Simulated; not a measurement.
**RPA@PBE0/cc-pVDZ run of SiCl4 (silicon tetrachloride)**

Aim: the energy change on altering one bond length of SiCl4 (silicon tetrachloride) at RPA@PBE0/cc-pVDZ, from 2 runs. 

The calculation is run with an electronic-structure code.

43 further runs of the same task are left out: 3 that didn't finish, 40 set aside as unsound or not needed.

**What is known from experiment.**

Silicon tetrachloride is a tetrahedral molecule, described here mainly in the gas phase by values compiled in reference works, which serve for orientation rather than as fine tests. The Si–Cl bond length is 202.0 pm [5].

Photoelectron spectroscopy of the valence shell gives an adiabatic ionisation energy of 11.79 ± 0.01 eV for the 1t₁ orbital [1]. The vertical value for the same orbital is 12.12 ± 0.02 eV [1], which is 0.33 eV higher, so the two should not be interchanged in a comparison. Further vertical energies include 13.03 ± 0.03 eV for 3t₂, 15.27 ± 0.01 eV for 2t₂ and 18.10 ± 0.02 eV for 2a₁ [1].

In the core region, the Si 2p binding energy of the gas is 110.3 eV, also from photoelectron spectroscopy [7]. Spin–orbit coupling, absent from a scalar-relativistic calculation, places 2p₃/₂ roughly 0.2 eV below the weighted mean of the Si 2p level and 2p₁/₂ roughly 0.4 eV above it.

The compiled vibrational frequencies, which probably come from Raman spectra of the liquid, are 150 cm⁻¹ for the doubly degenerate bend, 221 cm⁻¹ for the triply degenerate bend and 424 cm⁻¹ for the symmetric stretch [8]. For the triply degenerate stretch the same compilation gives 608 cm⁻¹ [8], an older value that is low beside the usual gas-phase one near 620 cm⁻¹.

The enthalpy of formation of the gas from the elements is tabulated as −657.0 kJ/mol [2] and as −662.75 kJ/mol [3], a difference of 5.75 kJ/mol. An older compiled value at 298.15 K, −150 ± 1 kcal/mol [4], is about 30 to 35 kJ/mol less negative than these, well outside its stated uncertainty, and is doubtful.

The tabulated mean Si–Cl bond energy is 381 kJ/mol [6], which is low beside the mean of roughly 400 kJ/mol that follows from the first two formation enthalpies above. It is also well below the energy needed to remove the first chlorine atom from SiCl₄ and is not to be compared with a calculated first dissociation energy.

Sources

[1] a printed reference work, on photoelectron ionization energies of small inorganic molecules
[2] a printed reference work, on standard thermodynamic data of inorganic and organic substances
[3] a printed reference work, on thermochemical and exergy tables of inorganic chemicals
[4] a printed reference work, on thermodynamic tables of gaseous halides and elements
[5] a printed reference work, on bond lengths and angles of period 3 molecules
[6] a printed reference work, on properties and production of silicon halides
[7] a printed reference work, on core-level binding energies from photoelectron spectroscopy
[8] a printed reference work, on molecular constants of gaseous chlorine compounds

This is context; the session makes no direct comparison.

### Step 1. Starting point

SiCl4: 5 atoms, total charge 0, spin state singlet. SMILES: `Cl[Si](Cl)(Cl)Cl`. Geometry: relaxed at PBE0-D4/def2-TZVP.

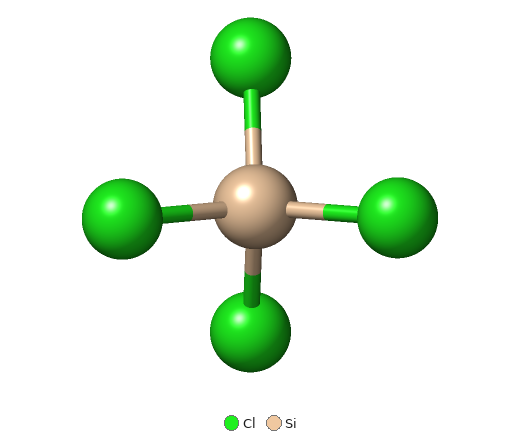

Viewed from a chosen angle; chlorine green, silicon light orange.

### Step 2. The energy at RPA@PBE0/cc-pVDZ

molecule.yaml reads:

```yaml
crystal:
  periodic: [false, false, false]
  atoms:
    - symbol: Cl
      position_ang: [-0.962600, -0.087600, 1.762300]
    - symbol: Si
      position_ang: [0.010000, -0.014700, -0.008300]
    - symbol: Cl
      position_ang: [1.655400, -1.185900, 0.078100]
    - symbol: Cl
      position_ang: [-1.212100, -0.676900, -1.476100]
    - symbol: Cl
      position_ang: [0.559300, 1.891400, -0.397500]
basis:
  gaussian:
    orbitals: cc-pVDZ
total_charge: 0
hamiltonian:
  xc: {name: PBE0}
correlation:
  method: rpa
  frozen_orbitals: {Cl: 5, Si: 5}
accuracy: high
```

Run with:

```sh
$ dft run molecule.yaml --threads 1 --pin off --max-ram 3480MiB --events-out events.jsonl --progress --plain --runs-dir runs
```

The program printed:

```text
Warning: RAYON_NUM_THREADS=1 ignored (pool sized by the plan → 1); use --threads N
Functional definition: PBE0
  name "PBE0"
  parameter a = 0.25
  parameter kappa = 0.804
  parameter beta = 0.06672455060314922
  exchange = (1 - a)*pbe_x(kappa = kappa, mu = beta*pi^2/3) + a*exact_x
  correlation = pbe_c(beta = beta)
2011 factors; integrals over basis functions are off by at most 3.0e-9 eV
mean field evaluation 1: about -57953.5006 eV, gradient 1.7e1 eV
mean field evaluation 2: about -57953.6623 eV, gradient 1.7e1 eV
mean field evaluation 4: about -57954.4020 eV, gradient 3.1e0 eV
mean field evaluation 8: about -57954.4289 eV, gradient 2.6e-2 eV
mean field evaluation 16: about -57954.4289 eV, gradient 4.4e-7 eV
mean field -57954.42887922 eV, -2129.7859783885 hartree, gradient 2.1e-8 eV, S^2 0.000000; 0 other end points of the search recorded, 0 dependent functions left out
25 core orbitals not correlated: weight in the atoms' cores, before any rotation towards them, 1.000 or more for the frozen orbitals, at most 0.000 for the correlated occupied ones
reference -57882.13251230 eV, -2127.1291359085 hartree; 16, 16 occupied and 49, 49 virtual orbitals, 2011 factors
Total energy: -57906.17009917 eV, -2128.0125009327 hartree
```

It took 9.9 s on 1 thread of Intel Xeon 6975P-C (Granite Rapids), shared host; peak memory 0.39 GiB.

### Step 3. The distorted shape, same level

input.yaml reads:

```yaml
crystal:
  periodic: [false, false, false]
  atoms:
    - {symbol: Cl, position_ang: [-1.621766, -2.374939, 2.229344]}
    - {symbol: Si, position_ang: [-0.649166, -2.302039, 0.458744]}
    - {symbol: Cl, position_ang: [0.996234, -3.473239, 0.545144]}
    - {symbol: Cl, position_ang: [-1.871266, -2.964239, -1.009056]}
    - {symbol: Cl, position_ang: [0.559300, 1.891400, -0.397500]}
basis:
  gaussian:
    orbitals: cc-pVDZ
hamiltonian:
  xc: pbe0
correlation:
  method: rpa
  frozen_orbitals: {Cl: 5, Si: 5}
accuracy: high
```

Run with:

```sh
$ dft run input.yaml --threads 1 --pin off --max-ram 3480MiB --events-out events.jsonl --progress --plain --runs-dir runs
```

The program printed (excerpt; [...] marks lines left out):

```text
Warning: RAYON_NUM_THREADS=1 ignored (pool sized by the plan → 1); use --threads N
[... 2 set-up lines as earlier in the session ...]
[...]
1926 factors; integrals over basis functions are off by at most 3.1e-9 eV
[...]
mean field -57949.35910414 eV, -2129.5996675907 hartree, gradient 1.5e-8 eV, S^2 0.000000; 2 other end points of the search recorded, 0 dependent functions left out; unrestricted orbitals would lower it
[...]
unrestricted determinant -57879.34452649 eV, -2127.0266793197 hartree, S^2 1.0099
25 core orbitals not correlated: weight in the atoms' cores, before any rotation towards them, 1.000 or more for the frozen orbitals, at most 0.000 for the correlated occupied ones
reference -57875.70593736 eV, -2126.8929636356 hartree; 16, 16 occupied and 49, 49 virtual orbitals, 1926 factors
Total energy: -57901.50884666 eV, -2127.8412030626 hartree
```

Run time: 22 s. Hardware: 1 thread of Intel Xeon 6975P-C (Granite Rapids), shared host; peak memory 0.64 GiB.

### Step 4. What came out

At RPA@PBE0/cc-pVDZ, 25 core orbitals frozen:

| quantity | value |
| --- | --- |
| first shape: total energy | -2128.01250 Eh |
| first shape: RPA correlation energy (valence) | -883.4 mEh |
| distorted shape: total energy | -2127.84120 Eh |
| distorted shape: RPA correlation energy (valence) | -948.2 mEh |
| energy change with the Si2–Cl5 bond stretched from 2.021 to 4.447 Å | 4.661 eV |

One bond (distorted shape) is far stretched, which a spin-restricted single reference describes badly; a broken-symmetry solution may lie lower. With the Si2–Cl5 bond stretched from 2.021 to 4.447 Å the energy rises by 4.66 eV (450 kJ/mol). The first shape isn't relaxed at this level, so the change isn't measured from a minimum. A restricted reference can't describe the breaking bond well at this length. The restricted solution (distorted shape) is unstable to spin breaking: an unrestricted one lies lower.
